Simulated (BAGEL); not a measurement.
# One shape, several levels: GaCl3 (gallium trichloride (monomer))

We compute a comparison of 3 runs (B3LYP/6-31G*, PBE0/aug-cc-pVDZ, RI-MP2/aug-cc-pVDZ) of GaCl3 (gallium trichloride (monomer)). 

Program for the calculation: BAGEL 1.2.2.

13 further runs of the same task are left out: 1 that didn't finish, 12 set aside as unsound or not needed.

**What is known from experiment.**

**Q: Which species do the values describe?**
A: They describe the GaCl$_3$ monomer in the gas, a planar molecule of $D_{3h}$ symmetry [2]. The vapour can also hold the chlorine-bridged dimer Ga$_2$Cl$_6$, whose bond lengths and frequencies are different and should not be compared with these.

**Q: How long is the Ga–Cl bond?**
A: Gas electron diffraction gives $2.110$ Å, a compiled value [2]. Vibrational averaging makes a diffraction distance of this kind slightly longer than the equilibrium bond length, and the more so in a hot vapour, so a calculated equilibrium length should come out somewhat shorter.

**Q: What are the vibrational frequencies?**
A: Compiled values for the gaseous monomer are $382\ \mathrm{cm^{-1}}$ for $\nu_1$ ($A_1'$), $145\ \mathrm{cm^{-1}}$ for $\nu_2$ ($A_2''$), $450\ \mathrm{cm^{-1}}$ for $\nu_3$ ($E'$) and $128\ \mathrm{cm^{-1}}$ for $\nu_4$ ($E'$) [3]. All four are old values, and that for $\nu_3$ appears to be rounded, so it is the loosest guide of the set. They are observed frequencies, not harmonic ones.

**Q: What does photoelectron spectroscopy show?**
A: Six bands are listed for the gas, with positions that are vertical ionisation energies. Four are assigned to chlorine $\pi$ orbitals, at $11.96$, $12.30$, $12.44$ and $13.20$ eV, and two to $\sigma$ bonding orbitals, at $13.96$ and $16.44$ eV [1]. The second and third bands lie only $0.14$ eV apart, so their order is a delicate matter for a calculation.

**Q: How closely should a calculation match these numbers?**
A: As compiled values, they suit a check of the general structure, the order of the modes and the pattern of ionisation energies, rather than a fine test of method.

Sources

[1] a printed reference work, on photoelectron spectra of gaseous metal halides and oxides
[2] a printed reference work, on gas-phase structures of small inorganic molecules
[3] a printed reference work, on vibrational frequencies of planar XY3 molecules and ions

The runs below aren't set against these values.

## Step 1: The system as given

GaCl3: 4 atoms, total charge 0, spin state singlet. As SMILES, `[Cl][Ga]([Cl])[Cl]`. The coordinates come from a PBE0-D4/def2-TZVP relaxation.

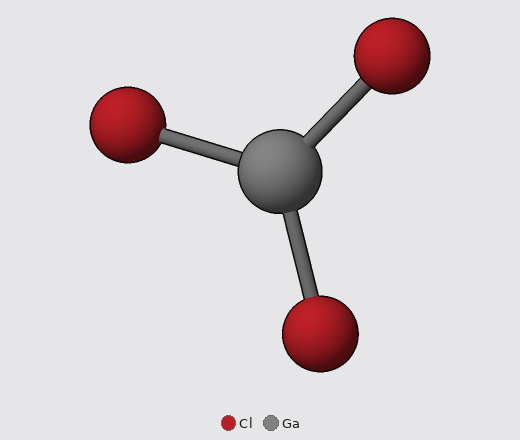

Viewed from a chosen angle; chlorine red, gallium grey.

## Step 2: A single-point energy at B3LYP/6-31G(d) (density fitting with qzvpp-jkfit, spherical functions) (run 1)

File job.json:

```json
{ "bagel": [

{
  "title": "molecule",
  "basis": "6-31gs.json",
  "df_basis": "qzvpp-jkfit",
  "angstrom": "true",
  "geometry": [
    { "atom": "Cl", "xyz": [    0.866700,    0.371400,    1.887500 ] },
    { "atom": "Ga", "xyz": [    0.013800,   -0.015100,   -0.005100 ] },
    { "atom": "Cl", "xyz": [   -0.090300,   -1.995000,   -0.731600 ] },
    { "atom": "Cl", "xyz": [   -0.734700,    1.578300,   -1.171100 ] }
  ]
},
{ "title": "ks", "xc_func": "b3lyp" },
{ "title": "print", "file": "orbitals.molden", "orbitals": "true" }

]}
```

The basis set 6-31G* is read from a file made from the Basis Set Exchange's data (not shown).

The run is started by

```sh
$ BAGEL_NUM_THREADS=1 BAGEL job.json > job.out
```

The program printed:

```text
* using 1 threads per process

  ===============================================================
  ===============================================================

  *** Geometry ***

  { "atom" : "Cl", "xyz" : [      1.637826,      0.701844,      3.566858 ] },
  { "atom" : "Ga", "xyz" : [      0.026078,     -0.028535,     -0.009638 ] },
  { "atom" : "Cl", "xyz" : [     -0.170642,     -3.770004,     -1.382524 ] },
  { "atom" : "Cl", "xyz" : [     -1.388382,      2.982555,     -2.213058 ] },

  Number of auxiliary basis functions:      650

  Since a DF basis is specified, we compute 2- and 3-index integrals:
    o Being stored without compression. Storage requirement is 0.038 GB

  Number of basis functions:       86
  Number of electrons      :       82

    * METHOD: MOLECULE                             0.52

  *** Kohn-Sham DFT ***

    * Removing 6667 points whose weight is below 1.00e-10
    * Grid points: 52957

  === Nuclear Repulsion ===
   521.6581641124

       - DIIS with orbital gradients will be used.

  === KS iteration (b3lyp / 6-31gs.json) ===
      0      -3219.65944121          0.13609376           0.40
      1      -3061.45456388          0.19697682           0.40
      2      -3206.07091167          0.09823672           0.39
[... 21 lines of this table left out ...]
     24      -3305.36501976          0.00000000           0.40
    * SCF iteration converged.

    * Permanent dipole moment:
           (    0.000159,     0.000017,     0.000101) a.u.

    * METHOD: KS                                  10.33

    * METHOD: PRINT                                0.02

  ===============================================================
```

It took 11 s on 1 thread of Arm Neoverse V1, shared host; peak memory 0.31 GiB.

## Step 3: The energy at PBE0/aug-cc-pVDZ (density fitting with qzvpp-jkfit) (run 2)

File dft.json:

```json
{ "bagel": [

{
  "title": "molecule",
  "basis": "aug-cc-pvdz.json",
  "df_basis": "qzvpp-jkfit",
  "angstrom": true,
  "geometry": [
    { "atom": "Cl", "xyz": [       0.866700,       0.371400,       1.887500 ] },
    { "atom": "Ga", "xyz": [       0.013800,      -0.015100,      -0.005100 ] },
    { "atom": "Cl", "xyz": [      -0.090300,      -1.995000,      -0.731600 ] },
    { "atom": "Cl", "xyz": [      -0.734700,       1.578300,      -1.171100 ] }
  ]
},

{ "title": "ks", "xc_func": "pbe0" },

{ "title": "print", "file": "orbitals.molden", "orbitals": true }

]}
```

The basis set aug-cc-pVDZ is read from a file made from the Basis Set Exchange's data (not shown).

The run is started by

```sh
$ BAGEL_NUM_THREADS=1 BAGEL dft.json > dft.out
```

The program printed:

```text
* using 1 threads per process

  ===============================================================
  ===============================================================

  *** Geometry ***

  { "atom" : "Cl", "xyz" : [      1.637826,      0.701844,      3.566858 ] },
  { "atom" : "Ga", "xyz" : [      0.026078,     -0.028535,     -0.009638 ] },
  { "atom" : "Cl", "xyz" : [     -0.170642,     -3.770004,     -1.382524 ] },
  { "atom" : "Cl", "xyz" : [     -1.388382,      2.982555,     -2.213058 ] },

  Number of auxiliary basis functions:      650

  Since a DF basis is specified, we compute 2- and 3-index integrals:
    o Being stored without compression. Storage requirement is 0.071 GB

  Number of basis functions:      117
  Number of electrons      :       82

    * METHOD: MOLECULE                             0.56

  *** Kohn-Sham DFT ***

    * Removing 6667 points whose weight is below 1.00e-10
    * Grid points: 52957

  === Nuclear Repulsion ===
   521.6581641124

       - DIIS with orbital gradients will be used.

  === KS iteration (pbe0 / aug-cc-pvdz.json) ===
      0      -3279.56290853          0.09657678           0.58
      1      -3211.66921459          0.14835751           0.57
      2      -3269.86611727          0.06705255           0.58
[... 20 lines of this table left out ...]
     23      -3304.90438987          0.00000001           0.57
    * SCF iteration converged.

    * Permanent dipole moment:
           (    0.000152,     0.000018,     0.000101) a.u.

    * METHOD: KS                                  13.95

    * METHOD: PRINT                                0.04

  ===============================================================
```

Run time: 15 s. Hardware: 1 thread of Arm Neoverse V1, shared host; peak memory 0.42 GiB.

## Step 4: The energy at RI-MP2/aug-cc-pVDZ (density fitting with qzvpp-jkfit) (run 3)

File calc.json:

```json
{ "bagel": [

{
  "title": "molecule",
  "basis": "aug-cc-pvdz.json",
  "df_basis": "qzvpp-jkfit",
  "angstrom": true,
  "geometry": [
    { "atom": "Cl", "xyz": [    0.866700,    0.371400,    1.887500 ] },
    { "atom": "Ga", "xyz": [    0.013800,   -0.015100,   -0.005100 ] },
    { "atom": "Cl", "xyz": [   -0.090300,   -1.995000,   -0.731600 ] },
    { "atom": "Cl", "xyz": [   -0.734700,    1.578300,   -1.171100 ] }
  ]
},
{ "title": "hf" },
{ "title": "mp2", "ncore": 24 }

]}
```

The basis set aug-cc-pVDZ is read from a file made from the Basis Set Exchange's data (not shown).

The run is started by

```sh
$ BAGEL_NUM_THREADS=1 BAGEL calc.json > calc.out
```

The program printed:

```text
* using 1 threads per process

  ===============================================================
  ===============================================================

  *** Geometry ***

  { "atom" : "Cl", "xyz" : [      1.637826,      0.701844,      3.566858 ] },
  { "atom" : "Ga", "xyz" : [      0.026078,     -0.028535,     -0.009638 ] },
  { "atom" : "Cl", "xyz" : [     -0.170642,     -3.770004,     -1.382524 ] },
  { "atom" : "Cl", "xyz" : [     -1.388382,      2.982555,     -2.213058 ] },

[... 23 lines left out ...]
    * SCF iteration converged.
[... 1 line left out ...]
    * Permanent dipole moment:
[... 2 lines left out ...]
    * METHOD: HF                                   3.49

  *** RHF ***

  === Nuclear Repulsion ===
   521.6581641124

      * DIIS with orbital gradients will be used.

  === RHF iteration (aug-cc-pvdz.json) ===
      0      -3301.91813268          0.00000000           0.28
    * SCF iteration converged.

    * Permanent dipole moment:
           (    0.000195,     0.000020,     0.000107) a.u.

  === DF-MP2 calculation ===

    * freezing 24 orbitals
    * 3-index integral transformation done
    * assembly done

      MP2 correlation energy:   -0.5125850363      0.12

      MP2 total energy:       -3302.4307177204

    * METHOD: MP2                                  0.70

  ===============================================================
```

Run time: 5.1 s. Hardware: 1 thread of Arm Neoverse V1, shared host; peak memory 0.24 GiB.

## Step 5: All runs side by side

```csv
run,level,frozen core orbitals,energy (Eh),dipole moment (D),HOMO energy (eV),LUMO energy (eV),wall time
1,"B3LYP/6-31G* (density fitting with qzvpp-jkfit, spherical functions)",–,-3305.365020,0.00,-9.12,-2.41,11 s
2,PBE0/aug-cc-pVDZ (density fitting with qzvpp-jkfit),–,-3304.904390,0.00,-9.50,-2.18,15 s
3,RI-MP2/aug-cc-pVDZ (density fitting with qzvpp-jkfit),24,-3302.430718,–,–,–,5.1 s
```

## Step 6: Outcome

```
                                           quantity           value
                                run 3: total energy  -3302.43072 Eh
run 3: correlation energy (24 core orbitals frozen)      -512.6 mEh
```

What this shows: Totals of different functionals can't be ranked against each other. All runs together took 31 s, the longest 15 s.
